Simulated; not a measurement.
# BrCl (bromine chloride) at 6 levels

We compute a comparison of 6 runs (UHF/STO-3G, BHLYP/STO-3G, PBE/STO-3G, UB3LYP/STO-3G, wB97X/STO-3G, UMP2/STO-3G) of BrCl (bromine chloride). 

The calculation is run with an electronic-structure code.

44 further runs of the same task are left out: 6 that didn't finish, 38 set aside as unsound or not needed.

**Experimental background.**

The values below refer to the gaseous diatomic molecule and come from reference works.

Microwave spectroscopy gives an equilibrium bond length r_e of 2.136091 ± 0.000021 Å [4]. Other compiled bond lengths are 2.138 Å [6] and 2.14 Å, the latter resting mainly on molecular spectroscopy [5]. Because r_e refers to the minimum of the potential curve, it can be compared directly with a calculated minimum, without a vibrational correction.

The energy for dissociation into gaseous Br and Cl atoms is listed as 51.5 kcal/mol at 298 K [1]. Compiled bond energies are 51.5 kcal/mol [2] and 52.1 kcal/mol [3]. The formation enthalpy at 298 K, combined with the well-known enthalpies of the atoms, leads to slightly more than 52 kcal/mol, which favours the higher figure at that temperature. A static calculation without spin–orbit coupling should give a larger well depth. Fine structure of the separated atoms, chiefly bromine, lowers the measured energy by about 4 kcal/mol, and zero-point motion lowers it by a further 0.6 kcal/mol or so. Thermal enthalpy at 298 K restores about 0.7 kcal/mol.

The standard enthalpy of formation of the gas is 14.6 kJ/mol [7], also given as 3.50 kcal/mol at 298 K [8]. At 0 K it is 5.28 kcal/mol [9]. The two temperatures involve different reference states, since bromine is liquid at 298 K and crystalline at 0 K.

The electric dipole moment has a magnitude of 0.52 D [10].

The nuclear quadrupole coupling constant eQq/h of ³⁵Cl, from hyperfine structure in the microwave rotational spectrum, is −103.6 MHz [12]; a 1955 compilation gives the same magnitude [11]. This is an early value, and later microwave work puts the magnitude roughly 1 % lower. For ⁷⁹Br the magnitude is 876.8 MHz [11].

Sources

[1] a printed reference work, on bond dissociation energies of gaseous molecules
[2] a printed reference work, on lone pairs, electronegativity and diatomic bond energies
[3] a printed reference work, on bond properties of heteronuclear diatomic molecules
[4] a printed reference work, on nuclear moments and diatomic microwave bond lengths
[5] a printed reference work, on bond energies and bond lengths of simple molecules
[6] a printed reference work, on bond force constants and lengths of diatomic molecules
[7] a printed reference work, on standard thermodynamic properties of inorganic substances
[8] a printed reference work, on thermodynamic properties of gaseous interhalogen compounds
[9] a printed reference work, on thermochemical properties of bromine and cadmium compounds
[10] a printed reference work, on molecular shape, bond polarity and dipole moments
[11] a printed reference work, on nuclear quadrupole coupling in diatomic halides
[12] a printed reference work, on nuclear quadrupole coupling constants and chemical bonding

This is context; the session makes no direct comparison.

### Step 1. The system as given

BrCl: 2 atoms, total charge 0, spin state singlet. SMILES: `ClBr`. The Br2–Cl1 distance was set to 4.272 Å, away from the relaxed value.

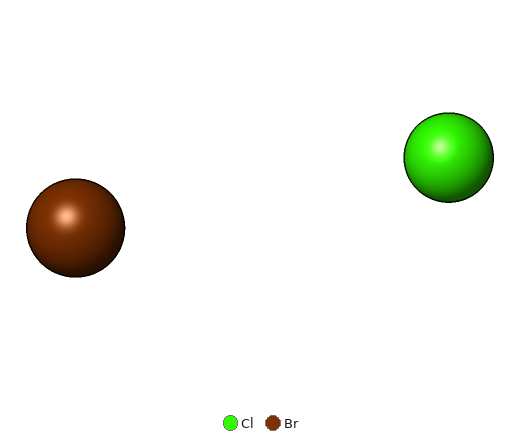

Viewed from a chosen angle; chlorine green, bromine brown.

### Step 2. The energy at UHF/STO-3G (run 1)

molecule.yaml reads:

```yaml
basis:
  gaussian:
    orbitals: STO-3G
crystal:
  periodic: [false, false, false]
  atoms:
    - {symbol: Cl, position_ang: [0.000000, 0.000000, -2.136035]}
    - {symbol: Br, position_ang: [0.000000, 0.000000, 2.136065]}
magnetization:
  spin_polarized: true
  initial_magnetization: 0
hamiltonian:
  xc: hf
accuracy: high
```

Run with:

```sh
$ dft run molecule.yaml --threads 1 --pin off --max-ram 2610MiB --events-out events.jsonl --progress --plain --runs-dir runs
```

What it wrote:

```text
Warning: RAYON_NUM_THREADS=1 ignored (pool sized by the plan → 1); use --threads N
Functional definition: HF
  name "HF"
  exchange = exact_x
  correlation = 0
321 factors; integrals over basis functions are off by at most 3.9e-9 eV
mean field evaluation 1: about -81602.3285 eV, gradient 3.2e-1 eV
mean field evaluation 2: about -81602.3418 eV, gradient 3.2e-1 eV
mean field evaluation 4: about -81598.2972 eV, gradient 6.9e-1 eV
mean field evaluation 8: about -81606.1821 eV, gradient 1.8e0 eV
mean field evaluation 16: about -81606.4291 eV, gradient 1.1e0 eV
mean field evaluation 32: about -81611.8224 eV, gradient 2.7e-3 eV
mean field evaluation 64: about -81611.8228 eV, gradient 8.6e-3 eV
mean field evaluation 96: about -81611.8216 eV, gradient 5.3e-3 eV
mean field evaluation 128: about -81611.8128 eV, gradient 1.8e-4 eV
mean field evaluation 160: about -81611.8190 eV, gradient 1.1e-2 eV
mean field evaluation 192: about -81602.4951 eV, gradient 3.0e0 eV
mean field -81611.82279181 eV, -2999.1791691186 hartree, gradient 8.7e-9 eV, S^2 1.000000; 11 other end points of the search recorded, 0 dependent functions left out
reference -81611.82279181 eV, -2999.1791691186 hartree; 26, 26 occupied and 1, 1 virtual orbitals, 321 factors
Total energy: -81611.82279181 eV, -2999.1791691186 hartree
```

Run time: 2.7 s. Hardware: 1 thread of Intel Xeon Platinum 8259CL at 2.50GHz (Skylake/Cascade Lake), shared host.

### Step 3. The energy at BHLYP/STO-3G (run 2)

input.yaml reads:

```yaml
crystal:
  periodic: [false, false, false]
  atoms:
    - {symbol: Cl, position_ang: [0.000000, 0.000000, -2.136035]}
    - {symbol: Br, position_ang: [0.000000, 0.000000, 2.136065]}
basis:
  gaussian: {orbitals: STO-3G}
hamiltonian: {xc: {name: BHLYP}}
accuracy: high
```

Run with:

```sh
$ dft run input.yaml --threads 1 --pin off --max-ram 2610MiB --events-out events.jsonl --progress --plain --runs-dir runs
```

What it wrote:

```text
Warning: RAYON_NUM_THREADS=1 ignored (pool sized by the plan → 1); use --threads N
Functional definition: BHLYP
  name "BHLYP"
  parameter a = 0.5
  exchange = (1 - a)*b88_x + a*exact_x
  correlation = lyp_c
321 factors; integrals over basis functions are off by at most 3.9e-9 eV
mean field evaluation 1: about -81658.4825 eV, gradient 2.7e0 eV
mean field evaluation 2: about -81653.9756 eV, gradient 2.3e0 eV
mean field evaluation 4: about -81658.4525 eV, gradient 2.4e0 eV
mean field evaluation 8: about -81664.4085 eV, gradient 7.4e-2 eV
mean field evaluation 16: about -81664.3725 eV, gradient 4.0e-1 eV
mean field -81664.40853527 eV, -3001.1116595471 hartree, gradient 2.0e-8 eV, S^2 0.000000; 2 other end points of the search recorded, 0 dependent functions left out
reference -81664.40855341 eV, -3001.1116602137 hartree; 26, 26 occupied and 1, 1 virtual orbitals, 321 factors
Total energy: -81664.40855341 eV, -3001.1116602137 hartree
```

Run time: 1.2 s. Hardware: 1 thread of Intel Xeon Platinum 8259CL at 2.50GHz (Skylake/Cascade Lake), shared host; peak memory 0.11 GiB.

Runs 3 to 5 aren't shown in full; the table further down has their settings and results.

### Step 4. The energy at UMP2/STO-3G (run 6)

job.yaml reads:

```yaml
crystal:
  periodic: [false, false, false]
  atoms:
    - {symbol: Cl, position_ang: [0.000000, 0.000000, -2.136035]}
    - {symbol: Br, position_ang: [0.000000, 0.000000, 2.136065]}
basis:
  gaussian: {orbitals: STO-3G}
magnetization: {spin_polarized: true, initial_magnetization: 0}
correlation: {method: mp2, frozen_orbitals: {Br: 9, Cl: 5}}
accuracy: high
```

Run with:

```sh
$ dft run job.yaml --threads 1 --pin off --max-ram 2610MiB --events-out events.jsonl --progress --plain --runs-dir runs
```

What it wrote, shortened:

```text
Warning: RAYON_NUM_THREADS=1 ignored (pool sized by the plan → 1); use --threads N
[... 2 set-up lines as earlier in the session ...]
[...]
321 factors; integrals over basis functions are off by at most 3.9e-9 eV
[...]
mean field -81611.82279181 eV, -2999.1791691186 hartree, gradient 8.7e-9 eV, S^2 1.000000; 24 other end points of the search recorded, 0 dependent functions left out
14 core orbitals not correlated: weight in the atoms' cores, before any rotation towards them, 1.000 or more for the frozen orbitals, at most 0.000 for the correlated occupied ones
reference -81611.82279181 eV, -2999.1791691186 hartree; 12, 12 occupied and 1, 1 virtual orbitals, 321 factors
second order -0.00001203 eV of doubles, -0.00000000 eV of singles
Total energy: -81611.82280384 eV, -2999.1791695607 hartree
```

It took 6 s on 1 thread of Intel Xeon Platinum 8259CL at 2.50GHz (Skylake/Cascade Lake), shared host; peak memory 0.094 GiB.

### Step 5. All runs side by side

```csv
run,level,frozen core orbitals,energy (Eh),wall time
1,UHF/STO-3G,–,-2999.179169,2.7 s
2,BHLYP/STO-3G,–,-3001.111660,1.2 s
3,PBE/STO-3G,–,-3000.384666,4.5 s
4,UB3LYP/STO-3G,–,-3001.053477,22 s
5,wB97X/STO-3G,–,-3001.043976,20 s
6,UMP2/STO-3G,14,-2999.179170,6 s
```

### Step 6. Outcome

```
                                           quantity           value
                                run 6: total energy  -2999.17917 Eh
run 6: correlation energy (14 core orbitals frozen)         0.0 mEh
           run 6: ⟨S²⟩ of the reference determinant           1.000
```

**Reading.** Totals of different functionals can't be ranked against each other. In runs 1, 2, 3, 4, 5, 6 the basis is minimal, so the values are rough. In runs 2, 3, 5 a closed-shell determinant meets a far-stretched bond, which it describes badly. Spin contamination of the reference: run 4 ⟨S²⟩ = 1.00, run 1 ⟨S²⟩ = 1.00, run 6 ⟨S²⟩ = 1.00. Where it is this large, the reference is a mixture of spin states, and values that rest on it are in doubt. All runs together took 56 s, the longest 22 s.
